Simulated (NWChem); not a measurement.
**C4H6 (SMILES C=CC=C): PBE/6-311G(d,p)**

What is the vertical ionisation energy of C4H6 at PBE/6-311G**? 

The results are computed with NWChem 7.3.0.

**Experimental background.**

Free 1,3-butadiene, $\mathrm{C_4H_6}$: reference values for the gas

Q: How long is the central C–C bond?
A: A compiled value for the s-trans conformer is $1.467$ Å [4]. Another compilation gives $1.47$ Å for this $sp^2$–$sp^2$ single bond [3], the same within rounding.

Q: What is the enthalpy of formation?
A: For the ideal gas at $298$ K, one reference work gives $108.8$ kJ/mol [1]. Another gives $112$ kJ/mol for the gas [2], an older figure that lies slightly above newer compilations. A calculation that goes through atomisation must first lower the static atomisation energy by the molecule's zero-point energy, roughly $2.3$ eV.

Q: How much heat does combustion release?
A: The compiled reaction enthalpy is $-2541.5$ kJ/mol for the gas burning to carbon dioxide and liquid water [7]. If the water is instead computed as vapour, the result is less negative by roughly $44$ kJ per mole of water, with three moles formed.

Q: What energy removes the first electron?
A: Compiled adiabatic ionisation energies from photoelectron spectroscopy are $9.06$, $9.07$ and $9.08$ eV, the first of them assigned to the $1b_g$ $\pi$ orbital [5]. They correspond to a cation relaxed to its own geometry, not to a vertical transition.

Q: Does the molecule bind an extra electron?
A: No. The compiled electron affinity is $-0.65$ eV, and the anion is unbound [6]. A bound-state calculation with very diffuse functions may therefore drift towards the neutral molecule plus a free electron.

Sources

[1] a printed reference work, on hydrocarbon photochemistry in outer planet atmospheres
[2] a printed reference work, on standard thermodynamic data of inorganic and organic substances
[3] a printed reference work, on stability and bond lengths of conjugated dienes
[4] a printed reference work, on semiempirical molecular orbital calculations of molecular geometries
[5] a printed reference work, on photoelectron ionization energies of small organic molecules
[6] a printed reference work, on ionization energies and electron affinities of organic molecules
[7] a printed reference work, on combustion and vaporisation enthalpies of simple compounds

This is context; the session makes no direct comparison.

## 1. The molecule

C4H6: 10 atoms, total charge 0, spin state singlet. As SMILES, `C=CC=C`. The shape is that of a PBE0-D4/def2-TZVP optimisation. This is one conformer, not always the lowest.

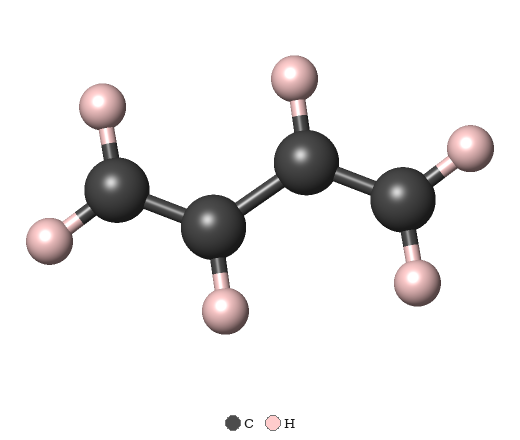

Viewed from a chosen angle; carbon dark grey, hydrogen pink.

## 2. A single-point energy at PBE/6-311G(d,p)

File calc.nw:

```
start calc
memory total 2200 mb

geometry units angstroms noautosym nocenter noautoz
  C     -1.238700     0.817200    -1.071400
  C     -0.552400     0.453400     0.010700
  C      0.569100    -0.463500    -0.010200
  C      1.255300    -0.827500     1.072000
  H     -0.984700     0.433100    -2.054200
  H     -2.072000     1.506400    -1.011400
  H     -0.830800     0.855200     0.982800
  H      0.847600    -0.865200    -0.982300
  H      1.001000    -0.443600     2.054900
  H      2.088600    -1.516600     1.012000
end

basis "ao basis" spherical bse
  C library 6-311G**
  H library 6-311G**
end

dft
  xc xpbe96 cpbe96
  grid fine
  convergence energy 1e-08
  iterations 100
  mulliken
  print low
end

task dft energy
```

The run is started by

```bash
$ nwchem calc.nw > calc.out
```

Output:

```text
[...]
 d= 0,ls=0.0,diis     1   -155.7726320502 -2.60D+02  3.83D-03  5.35D-01     3.8
[...]
 d= 0,ls=0.0,diis    10   -155.8105864534 -5.77D-10  6.73D-08  1.76D-10    28.7
         Total DFT energy =     -155.810586453372
      One electron energy =     -414.343035633384
           Coulomb energy =      178.089214845989
    Exchange-Corr. energy =      -23.697778237760
 Nuclear repulsion energy =      104.141012571784
[...]
      Total Density - Mulliken Population Analysis
     ---------------------------------------------
    Atom       Charge   Shell Charges
 -----------   ------   -------------------------------------------------------
    1 C    6     6.21   1.10  0.88  0.65  0.77  1.45  0.45  0.86  0.04
    2 C    6     6.11   1.10  0.88  0.65  0.78  1.47  0.43  0.74  0.06
    3 C    6     6.11   1.10  0.88  0.65  0.78  1.47  0.43  0.74  0.06
    4 C    6     6.21   1.10  0.88  0.65  0.77  1.45  0.45  0.86  0.04
    5 H    1     0.89   0.27  0.48  0.12  0.03
    6 H    1     0.88   0.28  0.47  0.11  0.03
    7 H    1     0.90   0.28  0.49  0.12  0.02
    8 H    1     0.90   0.28  0.49  0.12  0.02
    9 H    1     0.89   0.27  0.48  0.12  0.03
   10 H    1     0.88   0.28  0.47  0.11  0.03
[...]
```

It took 29 s on 1 thread of Intel Xeon Platinum 8259CL at 2.50GHz (Skylake/Cascade Lake), shared host; peak memory 0.11 GiB.

## 3. The doublet cation, same level

File mol.xyz:

```xyz
10

C     -1.238700     0.817200    -1.071400
C     -0.552400     0.453400     0.010700
C      0.569100    -0.463500    -0.010200
C      1.255300    -0.827500     1.072000
H     -0.984700     0.433100    -2.054200
H     -2.072000     1.506400    -1.011400
H     -0.830800     0.855200     0.982800
H      0.847600    -0.865200    -0.982300
H      1.001000    -0.443600     2.054900
H      2.088600    -1.516600     1.012000
```

File mol.nw:

```
echo
start mol
memory 2200 mb
charge 1

geometry units angstroms noautosym nocenter noautoz
 load format xyz mol.xyz
end

basis spherical bse
 * library 6-311G**
end

dft
 xc xpbe96 cpbe96
 mult 2
 grid fine
 convergence energy 1e-08
 iterations 100
 mulliken
 noprint "final vectors analysis"
end

task dft
```

The run is started by

```bash
$ nwchem mol.nw > mol.out
```

Output:

```text
[...]
          Wavefunction type:  spin polarized.
          No. of atoms     :    10
          No. of electrons :    29
[...]
          Charge           :     1
          Spin multiplicity:     2
[...]
          AO basis - number of functions:   108
[...]
              XC Information
              --------------
          PerdewBurkeErnzerhof Exchange Functional  1.000
            Perdew 1991 LDA Correlation Functional  1.000 local
           PerdewBurkeErnz. Correlation Functional  1.000 non-local
[...]
 d= 0,ls=0.0,diis     1   -155.4236428171 -2.60D+02  3.69D-03  1.74D-01     4.7
[...]
 d= 0,ls=0.0,diis    10   -155.4843502609 -1.70D-09  8.93D-07  6.20D-08    42.1
[...]
         Total DFT energy =     -155.484350260907
      One electron energy =     -406.858684906693
           Coulomb energy =      170.644467175296
    Exchange-Corr. energy =      -23.411145101294
 Nuclear repulsion energy =      104.141012571784
[...]
      Total Density - Mulliken Population Analysis
     ---------------------------------------------
    Atom       Charge   Shell Charges
 -----------   ------   -------------------------------------------------------
    1 C    6     6.03   1.10  0.88  0.63  0.81  1.42  0.48  0.67  0.04
    2 C    6     6.07   1.10  0.88  0.64  0.79  1.47  0.45  0.68  0.06
    3 C    6     6.07   1.10  0.88  0.64  0.79  1.47  0.45  0.68  0.06
    4 C    6     6.03   1.10  0.88  0.63  0.81  1.42  0.48  0.67  0.04
    5 H    1     0.80   0.27  0.45  0.05  0.02
    6 H    1     0.79   0.27  0.45  0.04  0.02
    7 H    1     0.81   0.27  0.46  0.06  0.02
    8 H    1     0.81   0.27  0.46  0.06  0.02
    9 H    1     0.80   0.27  0.45  0.05  0.02
   10 H    1     0.79   0.27  0.45  0.04  0.02
[...]
      <S2> =      0.7570 (Exact =     0.7500)
[...]
```

It took 43 s on 1 thread of Intel Xeon Platinum 8259CL at 2.50GHz (Skylake/Cascade Lake), shared host; peak memory 0.12 GiB.

## 4. Summary of results

Level: PBE/6-311G**.

```
                                          quantity          value
                        singlet C4H6: total energy  -155.81059 Eh
                      doublet cation: total energy  -155.48435 Eh
                              doublet cation: ⟨S²⟩          0.757
vertical ionisation energy (to the doublet cation)       8.877 eV
```

In words: Removing an electron at fixed nuclei costs 8.88 eV (205 kcal/mol). Mulliken charges (doublet cation) run from -0.07 on C2 to +0.21 on H6.
